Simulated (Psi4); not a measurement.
# AgH (SMILES [AgH]): CISD/def2-SVP (core potential, opdm yes)

What is the vertical ionisation energy of AgH at CISD/def2-SVP (core potential, opdm yes)? 

The results are computed with Psi4 1.11.

13 further runs of the same task are left out: 12 that didn't finish, 1 set aside as unsound or not needed.

**What is known from experiment.**

Molecular spectroscopy gives the constants of the ¹Σ⁺ ground state. A compiled set has an equilibrium bond length rₑ of 1.618 Å, a rotational constant Bₑ of 6.449 cm⁻¹ and a harmonic frequency ωₑ of 1760 cm⁻¹ [3]. The bond length and the rotational constant agree with each other for the ordinary hydrogen isotope and amount to a single test of the geometry. The frequency is the harmonic one, to be set beside a calculated harmonic value and not beside an anharmonic fundamental.

Ultraviolet spectroscopy is the basis of another compiled equilibrium distance, 1.617 Å [4]. A third reference work gives the bond length as 1.61 Å [1].

Spectroscopy also characterises the excited A ¹Σ⁺ state, for which the compiled constants are rₑ = 1.64 Å and ωₑ = 1663 cm⁻¹ [3]. Excitation thus lengthens the bond by about 0.02 Å and lowers the harmonic frequency by 97 cm⁻¹.

For the energy of the bond, the compiled dissociation energies are 53 ± 2 kcal/mol [1] and, from the ground state, 53.2 ± 1.5 kcal/mol [2]. They probably refer to dissociation from the lowest vibrational level. In that case the calculated depth of the potential well must be reduced by the zero-point energy, about 2.5 kcal/mol, before it is compared with them; this correction is larger than either stated uncertainty.

Sources

[1] a printed reference work, on relativistic effects in heavy metal hydrides and dimers
[2] a printed reference work, on bonding in diatomic transition metal molecules
[3] a printed reference work, on spectroscopic constants of diatomic molecules
[4] a printed reference work, on gas-phase structures of small inorganic molecules

This is context; the session makes no direct comparison.

**1. The molecule**

AgH has 2 atoms, charge 0, and is taken as a singlet. As SMILES, `[AgH]`. The bond length is the measured one.

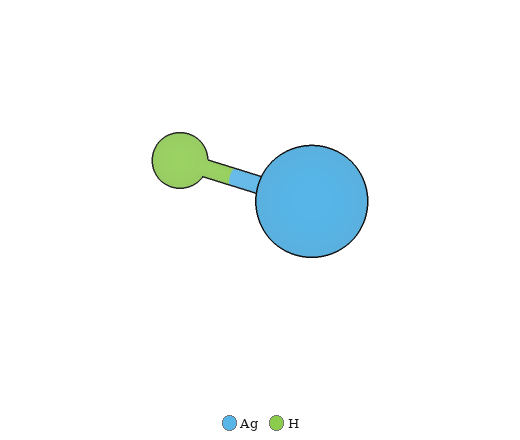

Viewed from a chosen angle; silver blue, hydrogen green.

**2. Energy and one-electron properties at CISD/def2-SVP (core potential, opdm yes)**

agh.xyz

```xyz
2
AgH
Ag     0.000000     0.000000     0.000000
H      0.000000     0.000000     1.618100
```

job.py

```python
import psi4

psi4.set_memory('1600 MB')
psi4.set_num_threads(1)
psi4.set_output_file('psi4.out', False)

with open('agh.xyz') as f:
    atoms = ''.join(f.readlines()[2:])
m = psi4.geometry('0 1\n' + atoms + 'no_reorient\nno_com')

psi4.set_options({
    'reference': 'rhf',
    'scf_type': 'pk',
    'num_frozen_docc': 0,
    'opdm': True,
})

e_tot, wfn = psi4.energy("cisd/def2-SVP", molecule=m, return_wfn=True)
psi4.oeprop(wfn, "QUADRUPOLE", "LOWDIN_CHARGES", title="CISD")
print(f'cisd/def2-SVP energy: {e_tot:.10f} Eh')
for k, v in sorted(psi4.core.scalar_variables().items()):
    print(f'{k:45s} {v:18.10f}')
```

The run is started by

```console
$ python job.py
```

psi4.out:

```text
[...]
    !!!  WARNING: ECP capability is in beta. Please check occupations closely.  !!!
[...]
  Running in c2v symmetry.
[...]
  Nuclear repulsion =    6.213687042043137
[...]
  Multiplicity = 1
[...]
  Nalpha       = 10
  Nbeta        = 10
[...]
    Number of basis functions: 36
[...]
   @RHF iter   1:  -146.59438616446542   -3.75330e-01   9.45354e-03 ADIIS/DIIS
[...]
   @RHF iter  11:  -146.62434592556343   -1.36424e-12   7.86351e-09 DIIS
[...]
    Orbital Energies [Eh]
    ---------------------
    Doubly Occupied:
       1A1    -4.349121     2A1    -2.799924     1B2    -2.794762
       1B1    -2.794762     3A1    -0.552954     2B1    -0.526159
       2B2    -0.526159     1A2    -0.521871     4A1    -0.521871
       5A1    -0.325172
[...]
  @RHF Final Energy:  -146.62434592556343
   => Energetics <=
    Nuclear Repulsion Energy =              6.2136870420431372
    One-Electron Energy =                -274.2505510423311534
    Two-Electron Energy =                 121.4125180747245594
    Total Energy =                       -146.6243459255634320
[...]
      * SCS-MP2 total energy:                 -146.942277166854
[...]
      * MP2 total energy:                     -146.977556479151
[...]
      * CISD total energy:                    -146.946049882807
[...]
 Multipole Moments:
 ------------------------------------------------------------------------------------
     Multipole            Electronic (a.u.)      Nuclear  (a.u.)        Total (a.u.)
 ------------------------------------------------------------------------------------
 L = 1.  Multiply by 2.5417464519 to convert [e a0] to [Debye]
 Dipole X            :          0.0000000            0.0000000            0.0000000
 Dipole Y            :          0.0000000            0.0000000            0.0000000
 Dipole Z            :         -4.5852563            3.0577658           -1.5274905
 Magnitude           :                                                    1.5274905
 L = 2.  Multiply by 1.3450342976 to convert [e a0^2] to [Debye ang]
 Quadrupole XX       :        -15.5182750            0.0000000          -15.5182750
 Quadrupole XY       :          0.0000000            0.0000000            0.0000000
[...]
```

On the terminal:

```text
cisd/def2-SVP energy: -146.9460498828 Eh
CISD CORRELATION ENERGY                            -0.3217039572
CISD OPPOSITE-SPIN CORRELATION ENERGY              -0.2169935109
CISD SAME-SPIN CORRELATION ENERGY                  -0.1047104441
CISD TOTAL ENERGY                                -146.9460498828
CURRENT CORRELATION ENERGY                         -0.3217039572
CURRENT ENERGY                                   -146.9460498828
CURRENT REFERENCE ENERGY                         -146.6243459256
DD SOLVATION ENERGY                                 0.0000000000
HF KINETIC ENERGY                                  56.9718699723
HF POTENTIAL ENERGY                              -203.5962158979
HF TOTAL ENERGY                                  -146.6243459256
HF VIRIAL RATIO                                     3.5736270548
MP2 CORRELATION ENERGY                             -0.3532105536
MP2 DOUBLES ENERGY                                 -0.3532105536
MP2 OPPOSITE-SPIN CORRELATION ENERGY               -0.2309935270
MP2 SAME-SPIN CORRELATION ENERGY                   -0.1222170266
MP2 SINGLES ENERGY                                  0.0000000000
MP2 TOTAL ENERGY                                 -146.9775564792
NUCLEAR REPULSION ENERGY                            6.2136870420
ONE-ELECTRON ENERGY                              -274.2505510423
PCM POLARIZATION ENERGY                             0.0000000000
PE ENERGY                                           0.0000000000
SCF ITERATION ENERGY                             -146.6243459256
SCF ITERATIONS                                     11.0000000000
SCF TOTAL ENERGY                                 -146.6243459256
TWO-ELECTRON ENERGY                               121.4125180747
```

Run time: 2.5 s. Hardware: 1 thread of Intel Xeon Platinum 8488C (Sapphire Rapids), shared host; peak memory 0.2 GiB.

Atomic charges (e):

```csv
atom,Löwdin
Ag1,+0.142
H2,-0.142
```

**3. The doublet cation**

agh.xyz is that of step 2.

agh.py

```python
import psi4

psi4.set_memory(1600000000)
psi4.set_num_threads(1)
psi4.core.set_output_file('run.log', False)

with open('agh.xyz') as f:
    atoms = ''.join(f.readlines()[2:])
m = psi4.geometry('1 2\n' + atoms + 'no_reorient\nno_com')

psi4.set_options({
    'reference': 'rohf',
    'scf_type': 'pk',
    'num_frozen_docc': 0,
    'opdm': True,
})

energy_value, wavefunction = psi4.energy("cisd/def2-SVP", return_wfn=True)
psi4.oeprop(wavefunction, "QUADRUPOLE", "LOWDIN_CHARGES")
print(f'cisd/def2-SVP energy: {energy_value:.10f} Eh')
```

The run is started by

```console
$ python agh.py
```

run.log:

```text
[...]
    !!!  WARNING: ECP capability is in beta. Please check occupations closely.  !!!
[...]
  Running in c2v symmetry.
[...]
  Nuclear repulsion =    6.213687042043137
[...]
  Multiplicity = 2
[...]
  Nalpha       = 10
  Nbeta        = 9
[...]
    Number of basis functions: 36
[...]
   @ROHF iter   1:  -146.31553396021295   -9.64779e-02   5.64293e-03 DIIS
[...]
   @ROHF iter  12:  -146.33468224939955   -1.64846e-12   6.70008e-09 DIIS
[...]
    Orbital Energies [Eh]
    ---------------------
    Doubly Occupied:
       1A1    -4.645050     2A1    -3.100856     1B2    -3.094308
       1B1    -3.094308     3A1    -0.856069     2B2    -0.827617
       2B1    -0.827617     1A2    -0.820450     4A1    -0.820450
    Singly Occupied:
       5A1    -0.473840
[...]
  @ROHF Final Energy:  -146.33468224939955
[...]
Warning: iopen=0,opentype!=closed. Making iopen=1
[...]
   ==> Energetics <==
    SCF energy =         -146.334682249399549
    Total CI energy =    -146.625442499433404
[...]
 Multipole Moments:
 ------------------------------------------------------------------------------------
     Multipole            Electronic (a.u.)      Nuclear  (a.u.)        Total (a.u.)
 ------------------------------------------------------------------------------------
 L = 1.  Multiply by 2.5417464519 to convert [e a0] to [Debye]
 Dipole X            :          0.0000000            0.0000000            0.0000000
 Dipole Y            :          0.0000000            0.0000000            0.0000000
 Dipole Z            :         -3.1673572            3.0577658           -0.1095914
 Magnitude           :                                                    0.1095914
 L = 2.  Multiply by 1.3450342976 to convert [e a0^2] to [Debye ang]
 Quadrupole XX       :        -11.9682549            0.0000000          -11.9682549
 Quadrupole XY       :          0.0000000            0.0000000            0.0000000
[...]
```

On the terminal:

```text
cisd/def2-SVP energy: -146.6254424994 Eh
```

It took 13 s on 1 thread of Intel Xeon Platinum 8488C (Sapphire Rapids), shared host; peak memory 0.32 GiB.

Atomic charges (e):

```csv
atom,Löwdin
Ag1,+0.838
H2,+0.162
```

**4. Outcome**

Level: CISD/def2-SVP (core potential, opdm yes).

| quantity | value |
| --- | --- |
| singlet AgH: total energy | -146.94605 Eh |
| singlet AgH: dipole moment (correlated density) | 3.88 D |
| singlet AgH: correlation energy | -321.7 mEh |
| doublet cation: total energy | -146.62544 Eh |
| doublet cation: correlation energy | -290.8 mEh |
| vertical ionisation energy (to the doublet cation) | 8.724 eV |

In words: The vertical ionisation energy comes to 8.72 eV (842 kJ/mol).
